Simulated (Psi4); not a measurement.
# PH (SMILES [PH]): UCAM-B3LYP/6-31+G(d,p) (spherical functions, sweep point 5)

Aim: the energy change on altering one bond length of PH at UCAM-B3LYP/6-31+G** (spherical functions, sweep point 5), from 2 runs. The job is set up through a Python script.

The calculation is run with Psi4 1.11.

**Experimental background.**

The values here are for the free PH radical in the gas phase and its deuterated form PD, all taken from reference works. For the X ³Σ⁻ ground state, an equilibrium P–H bond length of 1.422 Å is tabulated [2]. Rotational analysis of the emission bands of ³¹P²H gives r₀ = 1.429 Å in the same state and 1.461 Å in the excited A ³Π state [3], so the bond lengthens by 0.032 Å on excitation. The r₀ values are effective lengths for the lowest vibrational level and include zero-point motion, which makes them longer than the equilibrium length by roughly 0.01 Å.

The rotational constants B₀, from the electronic emission spectrum, are 8.412 cm⁻¹ (X ³Σ⁻) and 8.025 cm⁻¹ (A ³Π) for ³¹P¹H, and 4.363 and 4.175 cm⁻¹ for the same two states of ³¹P²H [3]. Deuteration nearly halves B₀ because it almost doubles the reduced mass, while the drop from X to A in both isotopologues reflects the longer bond of the excited state. These constants also refer to the lowest vibrational level, and so lie slightly below the equilibrium constants.

The harmonic frequency ωₑ of the ground state is tabulated as 2380 cm⁻¹ [2], but this is an old value, and later measurements give about 2365 cm⁻¹. The electron affinity of the neutral radical is 1.03 eV [1].

Sources

[1] a printed reference work, on molecular dipole moments, polarizabilities and electron affinities
[2] a printed reference work, on ab initio calculations of small molecule properties
[3] a printed reference work, on spectroscopic constants of diatomic molecules

This is context; the session makes no direct comparison.

**1. The structure to begin with**

The species is PH (2 atoms), meant as a triplet with charge 0. As SMILES, `[PH]`. The shape is that of a GFN2-xTB optimisation.

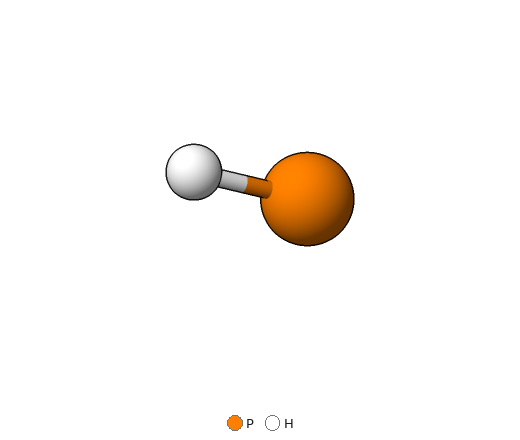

The structure, seen from a chosen angle (phosphorus orange, hydrogen white).

**2. The energy at UCAM-B3LYP/6-31+G(d,p) (spherical functions, sweep point 5)**

Contents of hp.py:

```python
import psi4

psi4.set_memory(1600000000)
psi4.set_num_threads(1)
psi4.set_output_file('run.log', False)

geom = psi4.geometry("""
0 3
P      0.000000     0.000000     0.000000
H      0.000000     0.000000     1.399070
symmetry c1
""")

options = {'reference': 'uks', 'puream': True, 'scf_type': 'pk', 'dft_radial_points': 99, 'dft_spherical_points': 590, 'maxiter': 150}
psi4.set_options(options)

E, wfn = psi4.energy("cam-b3lyp/6-31+G**", return_wfn=True)
print('E =', round(E, 9))
```

On the command line:

```sh
$ python hp.py
```

run.log:

```text
[...]
  Running in c1 symmetry.
[...]
  Nuclear repulsion =    5.673524669995068
[...]
  Multiplicity = 3
[...]
  Nalpha       = 9
  Nbeta        = 7
[...]
    Number of basis functions: 27
[...]
   @UKS iter   1:  -341.85354331701291   -4.29292e-01   3.98234e-03 DIIS/ADIIS
[...]
   @UKS iter   7:  -341.86312024290351   -3.34956e-09   3.43368e-07 DIIS
[...]
   @S^2 Observed:                2.005310466E+00
[...]
    Orbital Energies [Eh]
    ---------------------
    Alpha Occupied:
       1A    -77.166944     2A     -6.651731     3A     -4.816727
       4A     -4.816727     5A     -4.808961     6A     -0.709275
       7A     -0.412978     8A     -0.315899     9A     -0.315899
    Alpha Virtual:
      10A      0.032922    11A      0.069535    12A      0.075813
      13A      0.075813    14A      0.113962    15A      0.419434
      16A      0.464350    17A      0.464350    18A      0.468449
      19A      0.691008    20A      0.691008    21A      0.695162
      22A      0.695162    23A      0.761434    24A      1.164998
      25A      2.158444    26A      2.158444    27A      2.780571
[...]
  @UKS Final Energy:  -341.86312024290351
   => Energetics <=
    Nuclear Repulsion Energy =              5.6735246699950679
    One-Electron Energy =                -483.4298672753884603
    Two-Electron Energy =                 153.8249219751316161
    DFT Exchange-Correlation Energy =     -17.9316996126417720
    Empirical Dispersion Energy =           0.0000000000000000
    VV10 Nonlocal Energy =                  0.0000000000000000
    Total Energy =                       -341.8631202429035056
[...]
 Multipole Moments:
 ------------------------------------------------------------------------------------
     Multipole            Electronic (a.u.)      Nuclear  (a.u.)        Total (a.u.)
 ------------------------------------------------------------------------------------
 L = 1.  Multiply by 2.5417464519 to convert [e a0] to [Debye]
 Dipole X            :          0.0000000            0.0000000            0.0000000
 Dipole Y            :          0.0000000            0.0000000            0.0000000
 Dipole Z            :         -1.0239038            1.3108184            0.2869146
 Magnitude           :                                                    0.2869146
[...]
```

Standard output:

```text
E = -341.863120243
```

Run time: 2 s. Hardware: 1 thread of AMD EPYC 9R45 (Zen 5), shared host; peak memory 0.29 GiB.

**3. The distorted shape, same level**

Contents of calc.py:

```python
import psi4

psi4.set_memory('1600 MB')
psi4.set_num_threads(1)
psi4.set_output_file('psi4.out', False)

molecule = psi4.geometry("""
0 3
P      0.000000     0.000000    -0.279830
H      0.000000     0.000000     1.399070
symmetry c1
""")

psi4.set_options({
    'basis': '6-31+G**',
    'reference': 'uks',
    'puream': True,
    'scf_type': 'pk',
    'dft_radial_points': 99,
    'dft_spherical_points': 590,
    'maxiter': 150,
})

e_tot = psi4.energy("cam-b3lyp", molecule=molecule)
print(f'total energy {e_tot:.8f} hartree = {e_tot * 27.211386:.5f} eV')
for k, v in sorted(psi4.core.scalar_variables().items()):
    print(f'{k:45s} {v:18.10f}')
```

On the command line:

```sh
$ python calc.py
```

psi4.out:

```text
[...]
  Running in c1 symmetry.
[...]
  Nuclear repulsion =    4.727892167520400
[...]
  Multiplicity = 3
[...]
  Nalpha       = 9
  Nbeta        = 7
[...]
    Number of basis functions: 27
[...]
   @UKS iter   1:  -341.83545268584658   -5.09089e-01   4.17064e-03 ADIIS/DIIS
[...]
   @UKS iter   8:  -341.84718452287512   -8.35749e-08   5.99523e-07 DIIS
[...]
   @S^2 Observed:                2.006471129E+00
[...]
    Orbital Energies [Eh]
    ---------------------
    Alpha Occupied:
       1A    -77.185629     2A     -6.666117     3A     -4.830934
       4A     -4.830934     5A     -4.824613     6A     -0.686930
       7A     -0.392084     8A     -0.319243     9A     -0.319243
    Alpha Virtual:
      10A      0.014701    11A      0.070116    12A      0.074958
      13A      0.074958    14A      0.075813    15A      0.429113
      16A      0.460818    17A      0.460818    18A      0.461788
      19A      0.689115    20A      0.689115    21A      0.698649
      22A      0.698649    23A      0.765729    24A      1.009922
      25A      2.117400    26A      2.117400    27A      2.452403
[...]
  @UKS Final Energy:  -341.84718452287512
   => Energetics <=
    Nuclear Repulsion Energy =              4.7278921675204000
    One-Electron Energy =                -481.4655711886786662
    Two-Electron Energy =                 152.7724055553889002
    DFT Exchange-Correlation Energy =     -17.8819110571057784
    Empirical Dispersion Energy =           0.0000000000000000
    VV10 Nonlocal Energy =                  0.0000000000000000
    Total Energy =                       -341.8471845228751249
[...]
 Multipole Moments:
 ------------------------------------------------------------------------------------
     Multipole            Electronic (a.u.)      Nuclear  (a.u.)        Total (a.u.)
 ------------------------------------------------------------------------------------
 L = 1.  Multiply by 2.5417464519 to convert [e a0] to [Debye]
 Dipole X            :          0.0000000            0.0000000            0.0000000
 Dipole Y            :         -0.0000000            0.0000000           -0.0000000
 Dipole Z            :         -1.4797874            1.5729971            0.0932096
 Magnitude           :                                                    0.0932096
[...]
```

The script printed:

```text
total energy -341.84718452 hartree = -9302.13569 eV
CURRENT ENERGY                                   -341.8471845229
CURRENT REFERENCE ENERGY                         -341.8471845229
DD SOLVATION ENERGY                                 0.0000000000
DFT FUNCTIONAL TOTAL ENERGY                      -341.8471845229
DFT TOTAL ENERGY                                 -341.8471845229
DFT VV10 ENERGY                                     0.0000000000
DFT XC ENERGY                                     -17.8819110571
GRID ELECTRONS ALPHA                                9.0000000148
GRID ELECTRONS BETA                                 7.0000000012
GRID ELECTRONS TOTAL                               16.0000000160
NUCLEAR REPULSION ENERGY                            4.7278921675
ONE-ELECTRON ENERGY                              -481.4655711887
PCM POLARIZATION ENERGY                             0.0000000000
PE ENERGY                                           0.0000000000
SCF ITERATION ENERGY                             -341.8471845229
SCF ITERATIONS                                      8.0000000000
SCF TOTAL ENERGY                                 -341.8471845229
TWO-ELECTRON ENERGY                               152.7724055554
XC GRID RADIAL POINTS                              99.0000000000
XC GRID SPHERICAL POINTS                          590.0000000000
XC GRID TOTAL POINTS                           113835.0000000000
```

It took 2.1 s on 1 thread of AMD EPYC 9R45 (Zen 5), shared host; peak memory 0.29 GiB.

**4. What came out**

At UCAM-B3LYP/6-31+G** (spherical functions, sweep point 5):

| quantity | value |
| --- | --- |
| first shape: total energy | -341.86312 Eh |
| first shape: dipole moment | 0.73 D |
| first shape: HOMO energy (highest over α and β) | -8.60 eV |
| first shape: LUMO energy (lowest over α and β) | -1.99 eV |
| first shape: ⟨S²⟩ | 2.005 |
| distorted shape: total energy | -341.84718 Eh |
| distorted shape: dipole moment | 0.24 D |
| distorted shape: HOMO energy (highest over α and β) | -8.69 eV |
| distorted shape: LUMO energy (lowest over α and β) | -2.05 eV |
| distorted shape: ⟨S²⟩ | 2.006 |
| energy change with the P1–H2 bond stretched from 1.399 to 1.679 Å | 0.434 eV |

In words: With the P1–H2 bond stretched from 1.399 to 1.679 Å the energy rises by 0.43 eV (10.0 kcal/mol). The first shape isn't relaxed at this level, so the change isn't measured from a minimum.
